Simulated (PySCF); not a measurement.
**One shape, several levels: C2H2O2 (glyoxal)**

Wanted: a comparison of 5 runs (B3LYP/6-31G*, PBE0/def2-SVP, wB97X/cc-pVDZ, CCSD/cc-pVDZ, CCSD(T)/STO-3G) of C2H2O2 (glyoxal). Input form: a Python script.

Program for the calculation: PySCF 2.14.0.

**What is known from experiment.**

The structural and thermochemical values given here for gaseous glyoxal are compiled in reference works.

Electron diffraction combined with ultraviolet spectroscopic data gives $r_g$ bond lengths of $1.526 \pm 0.003$ Å for C–C, $1.212 \pm 0.002$ Å for C=O and $1.132 \pm 0.008$ Å for C–H [1]. The accompanying angles are $121.2 \pm 0.2^\circ$ for C–C=O and $112.2 \pm 1.7^\circ$ for H–C–C [1].

Ultraviolet spectroscopy gives a C–H length $r_0$ of $1.109 \pm 0.008$ Å in the ground state $X\,^1A_g$ and $1.115 \pm 0.01$ Å in the excited state $A\,^1A_u$ [1]. The two states thus agree within their uncertainties. The ground-state $r_0$ is 0.023 Å shorter than $r_g$, and the different definitions probably account for much of this: $r_g$ is a thermal average of the internuclear distance, whereas $r_0$ is an effective length derived from ground-state rotational constants. Anharmonic stretching makes the C–H $r_g$ longer than the equilibrium distance by roughly 0.02 Å.

The standard enthalpy of formation of the gas from the elements is $-212$ kJ/mol [2]. A comparison with electronic energies requires thermal terms and the zero-point energy, which is roughly 90 kJ/mol for the molecule and is partly offset by that of the elements.

Sources

[1] a printed reference work, on structures of free polyatomic molecules
[2] a printed reference work, on standard thermodynamic properties of inorganic and organic substances

The runs below aren't set against these values.

### 1 The structure to begin with

C2H2O2: 6 atoms, total charge 0, spin state singlet. As SMILES, `O=CC=O`. Geometry: relaxed at PBE0-D4/def2-TZVP. This is one conformer, not always the lowest.

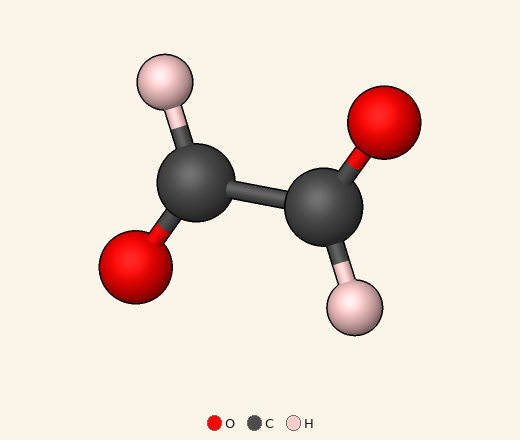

Viewed from a chosen angle; oxygen red, carbon dark grey, hydrogen pink.

### 2 Energy and gradient at B3LYP/6-31G(d) (spherical functions) (run 1)

Contents of mol.xyz:

```xyz
6

O      1.138970    -0.294510    -1.255700
C      0.523200     0.330160    -0.440590
C     -0.523400    -0.330110     0.440390
O     -1.136970     0.293940     1.257630
H      0.661710     1.415330    -0.264310
H     -0.663500    -1.414820     0.262570
```

Contents of job.py:

```python
# O=CC=O
from pyscf import gto, dft

mol = gto.Mole()
mol.atom = 'mol.xyz'
mol.max_memory = 1860
mol.spin = 0
mol.verbose = 4
mol.basis = '6-31g*'
mol.build()

mf = dft.RKS(mol)
mf.xc = 'b3lyp'
mf.grids.level = 5
mf.conv_tol = 1e-10
mf.kernel()
if not mf.converged:
    mf = mf.newton().run(mf.mo_coeff, mf.mo_occ)

e_tot = mf.e_tot
print('E = %.10f Eh' % e_tot)
grad = mf.nuc_grad_method().kernel()
mf.analyze()
```

Run with:

```sh
$ OMP_NUM_THREADS=1 python job.py
```

Output:

```text
PySCF version 2.14.0

[... 74 lines left out ...]
converged SCF energy = -227.8137920525
[... 20 lines left out ...]
DFT Exchange-Correlation Energy =      -28.730814951407833
[... 7 lines left out ...]
MO #6   energy= -1.08325640164926  occ= 2
[... 5 lines left out ...]
MO #12  energy= -0.452952900393297 occ= 2
[... 5 lines left out ...]
MO #18  energy= 0.105249461864894  occ= 0
[... 5 lines left out ...]
MO #24  energy= 0.558603939719079  occ= 0
[... 5 lines left out ...]
MO #30  energy= 0.803945518491515  occ= 0
[... 5 lines left out ...]
MO #36  energy= 1.04045404648244   occ= 0
[... 5 lines left out ...]
MO #42  energy= 1.53023506371422   occ= 0
[... 5 lines left out ...]
MO #48  energy= 1.86509772208973   occ= 0
[... 5 lines left out ...]
MO #54  energy= 2.37368751066184   occ= 0
[... 5 lines left out ...]
MO #60  energy= 2.99406512095172   occ= 0
[... 30 lines left out ...]
pop of  2 C 1s            1.99989
pop of  2 C 2s            0.99483
pop of  2 C 3s            0.01074
pop of  2 C 2px           0.84689
pop of  2 C 2py           1.03937
pop of  2 C 2pz           0.82793
pop of  2 C 3px           0.01066
pop of  2 C 3py           0.01221
pop of  2 C 3pz           0.01342
pop of  2 C 3dxy          0.00222
pop of  2 C 3dyz          0.00282
pop of  2 C 3dz^2         0.00225
pop of  2 C 3dxz          0.00236
pop of  2 C 3dx2-y2       0.00318
pop of  3 O 1s            1.99995
pop of  3 O 2s            1.67834
pop of  3 O 3s            0.00786
pop of  3 O 2px           1.46360
pop of  3 O 2py           1.73608
pop of  3 O 2pz           1.40846
pop of  3 O 3px           0.00261
pop of  3 O 3py           0.00476
pop of  3 O 3pz           0.00242
pop of  3 O 3dxy          0.00276
pop of  3 O 3dyz          0.00419
pop of  3 O 3dz^2         0.00265
pop of  3 O 3dxz          0.00415
pop of  3 O 3dx2-y2       0.00142
pop of  4 H 1s            0.90057
pop of  4 H 2s            0.01140
pop of  5 H 1s            0.90057
pop of  5 H 2s            0.01140
 ** Mulliken atomic charges  **
charge of    0O =     -0.31925
charge of    1C =      0.23122
charge of    2C =      0.23122
charge of    3O =     -0.31925
charge of    4H =      0.08803
charge of    5H =      0.08803
Dipole moment(X, Y, Z, Debye): -0.00373,  0.00104, -0.00359
```

It took 11 s on 1 thread of Intel Xeon Platinum 8488C (Sapphire Rapids), shared host; peak memory 0.6 GiB.

### 3 Energy and forces at PBE0/def2-SVP (run 2)

Contents of calc.py:

```python
from pyscf import gto, dft

mol = gto.M(
    atom='''
O      2.152341    -0.556543    -2.372929
C      0.988705     0.623912    -0.832594
C     -0.989083    -0.623817     0.832216
O     -2.148562     0.555466     2.376576
H      1.250451     2.674586    -0.499474
H     -1.253833    -2.673622     0.496185
''',
    max_memory=1860,
    basis='def2-svp',
    spin=0,
    charge=0,
    verbose=4,
    unit='bohr',
)

calc0 = dft.RKS(mol, xc='pbe0')
calc0.conv_tol = 1e-10
calc0.grids.level = 5
calc0.kernel()
if not calc0.converged:
    calc0 = calc0.newton().run(calc0.mo_coeff, calc0.mo_occ)

energy = calc0.e_tot
print('Final energy', energy)
grad = calc0.nuc_grad_method().kernel()
dip = calc0.dip_moment()
pop, q = calc0.mulliken_pop()
```

Run with:

```sh
$ OMP_NUM_THREADS=1 python calc.py
```

Output:

```text
PySCF version 2.14.0

[... 73 lines left out ...]
converged SCF energy = -227.396893908258
Final energy -227.39689390825802
[... 13 lines left out ...]
Dipole moment(X, Y, Z, Debye): -0.00374,  0.00105, -0.00360
[... 34 lines left out ...]
pop of  2 C 2pz           0.62698
pop of  2 C 3px           0.20062
pop of  2 C 3py           0.21186
pop of  2 C 3pz           0.18142
pop of  2 C 3dxy          0.01233
pop of  2 C 3dyz          0.01789
pop of  2 C 3dz^2         0.01630
pop of  2 C 3dxz          0.01682
pop of  2 C 3dx2-y2       0.02239
pop of  3 O 1s            1.98923
pop of  3 O 2s            1.10922
pop of  3 O 3s            0.67405
pop of  3 O 2px           0.88526
pop of  3 O 2py           1.06354
pop of  3 O 2pz           0.85559
pop of  3 O 3px           0.52050
pop of  3 O 3py           0.59122
pop of  3 O 3pz           0.46821
pop of  3 O 3dxy          0.00342
pop of  3 O 3dyz          0.00433
pop of  3 O 3dz^2         0.00511
pop of  3 O 3dxz          0.00415
pop of  3 O 3dx2-y2       0.00258
pop of  4 H 1s            0.74775
pop of  4 H 2s            0.19232
pop of  4 H 2px           0.00223
pop of  4 H 2py           0.01578
pop of  4 H 2pz           0.00225
pop of  5 H 1s            0.74775
pop of  5 H 2s            0.19232
pop of  5 H 2px           0.00223
pop of  5 H 2py           0.01576
pop of  5 H 2pz           0.00225
 ** Mulliken atomic charges  **
charge of    0O =     -0.17640
charge of    1C =      0.13671
charge of    2C =      0.13672
charge of    3O =     -0.17640
charge of    4H =      0.03968
charge of    5H =      0.03968
```

Run time: 11 s. Hardware: 1 thread of Intel Xeon Platinum 8488C (Sapphire Rapids), shared host; peak memory 0.65 GiB.

Runs 3 to 4 aren't shown in full; the table further down has their settings and results.

### 4 A single-point energy at CCSD(T)/STO-3G (run 5)

Contents of run.py:

```python
# O=CC=O
from pyscf import gto, cc

molecule = gto.M(
    atom='''
O      1.138970    -0.294510    -1.255700
C      0.523200     0.330160    -0.440590
C     -0.523400    -0.330110     0.440390
O     -1.136970     0.293940     1.257630
H      0.661710     1.415330    -0.264310
H     -0.663500    -1.414820     0.262570
''',
    verbose=4,
    max_memory=1860,
    spin=0,
    basis='sto-3g',
)

mf = molecule.RHF()
mf.conv_tol = 1e-10
mf.kernel()
if not mf.converged:
    mf = mf.newton().run(mf.mo_coeff, mf.mo_occ)

mycc = cc.CCSD(mf, frozen=4)
mycc.kernel()
e_t = mycc.ccsd_t()
energy = mycc.e_tot + e_t
print(f'total energy: {energy:.8f} hartree')
mf.analyze()
```

Run with:

```sh
$ OMP_NUM_THREADS=1 python run.py
```

Output:

```text
PySCF version 2.14.0

[... 85 lines left out ...]
CCSD converged
[... 5 lines left out ...]
Nuclear Repulsion Energy =             102.357929816816878
[... 2 lines left out ...]
Two-electron Coulomb Energy =          212.006559515412675
[... 4 lines left out ...]
MO #2   energy= -20.3307198084392  occ= 2
[... 2 lines left out ...]
MO #5   energy= -1.37742008795654  occ= 2
[... 2 lines left out ...]
MO #8   energy= -0.754452033827211 occ= 2
[... 2 lines left out ...]
MO #11  energy= -0.543777257006542 occ= 2
[... 2 lines left out ...]
MO #14  energy= -0.423704362554764 occ= 2
MO #15  energy= -0.325205112054701 occ= 2
MO #16  energy= 0.203662788574788  occ= 0
MO #17  energy= 0.371075234684176  occ= 0
MO #18  energy= 0.584103836180508  occ= 0
MO #19  energy= 0.68952965309896   occ= 0
MO #20  energy= 0.711056197761657  occ= 0
MO #21  energy= 0.856962225352221  occ= 0
MO #22  energy= 1.06300367941092   occ= 0
 ** Mulliken pop on meta-lowdin orthogonal AOs  **
 ** Mulliken pop  **
pop of  0 O 1s            1.99991
pop of  0 O 2s            1.74231
pop of  0 O 2px           1.36454
pop of  0 O 2py           1.72570
pop of  0 O 2pz           1.28103
pop of  1 C 1s            1.99988
pop of  1 C 2s            1.06126
pop of  1 C 2px           0.93627
pop of  1 C 2py           0.99399
pop of  1 C 2pz           0.92171
pop of  2 C 1s            1.99988
pop of  2 C 2s            1.06126
pop of  2 C 2px           0.93632
pop of  2 C 2py           0.99394
pop of  2 C 2pz           0.92171
pop of  3 O 1s            1.99991
pop of  3 O 2s            1.74231
pop of  3 O 2px           1.36450
pop of  3 O 2py           1.72527
pop of  3 O 2pz           1.28149
pop of  4 H 1s            0.97340
pop of  5 H 1s            0.97340
 ** Mulliken atomic charges  **
charge of    0O =     -0.11349
charge of    1C =      0.08689
charge of    2C =      0.08689
charge of    3O =     -0.11349
charge of    4H =      0.02660
charge of    5H =      0.02660
Dipole moment(X, Y, Z, Debye): -0.00260,  0.00073, -0.00251
```

Wall time 0.86 s (1 thread of Intel Xeon Platinum 8488C (Sapphire Rapids), shared host); peak memory 0.12 GiB.

### 5 The series

```
run                               level      task  integration grid  energy (Eh)  dipole moment (D) of the reference  HOMO energy (eV)  LUMO energy (eV)  wall time
  1  B3LYP/6-31G* (spherical functions)  gradient                 5  -227.813792                                0.01             -7.28             -3.01       11 s
  2                       PBE0/def2-SVP  gradient                 5  -227.396894                                0.01             -7.66             -2.96       11 s
  3                       wB97X/cc-pVDZ  gradient                 5  -227.776060                                0.01             -9.96             -0.42       16 s
  4                        CCSD/cc-pVDZ    energy                 –  -227.244102                                0.01            -11.72              1.48      3.6 s
  5                      CCSD(T)/STO-3G    energy                 –  -223.848602                                0.00             -8.85              5.54     0.86 s
```

### 6 Results

| quantity | value |
| --- | --- |
| run 5: total energy | -223.84860 Eh |
| run 5: dipole moment (Hartree–Fock density) | 0.00 D |
| run 5: HOMO energy (Hartree–Fock orbitals) | -8.85 eV |
| run 5: LUMO energy (Hartree–Fock orbitals) | 5.54 eV |
| run 5: HOMO–LUMO gap (Hartree–Fock orbitals) | 14.39 eV |
| run 5: correlation energy (4 core orbitals frozen) | -269.0 mEh |
| run 5: (T) correction | -5.06 mEh |
| run 5: T1 diagnostic | 0.010 |

What this shows: Over runs 1, 2, 3 the HOMO–LUMO gap runs from 4.27 eV (B3LYP/6-31G*) to 9.54 eV (wB97X/cc-pVDZ). The two ends differ in method and basis. Totals of different functionals can't be ranked against each other. In run 5 the basis is minimal, so the values are rough. All runs together took 42 s, the longest 16 s.
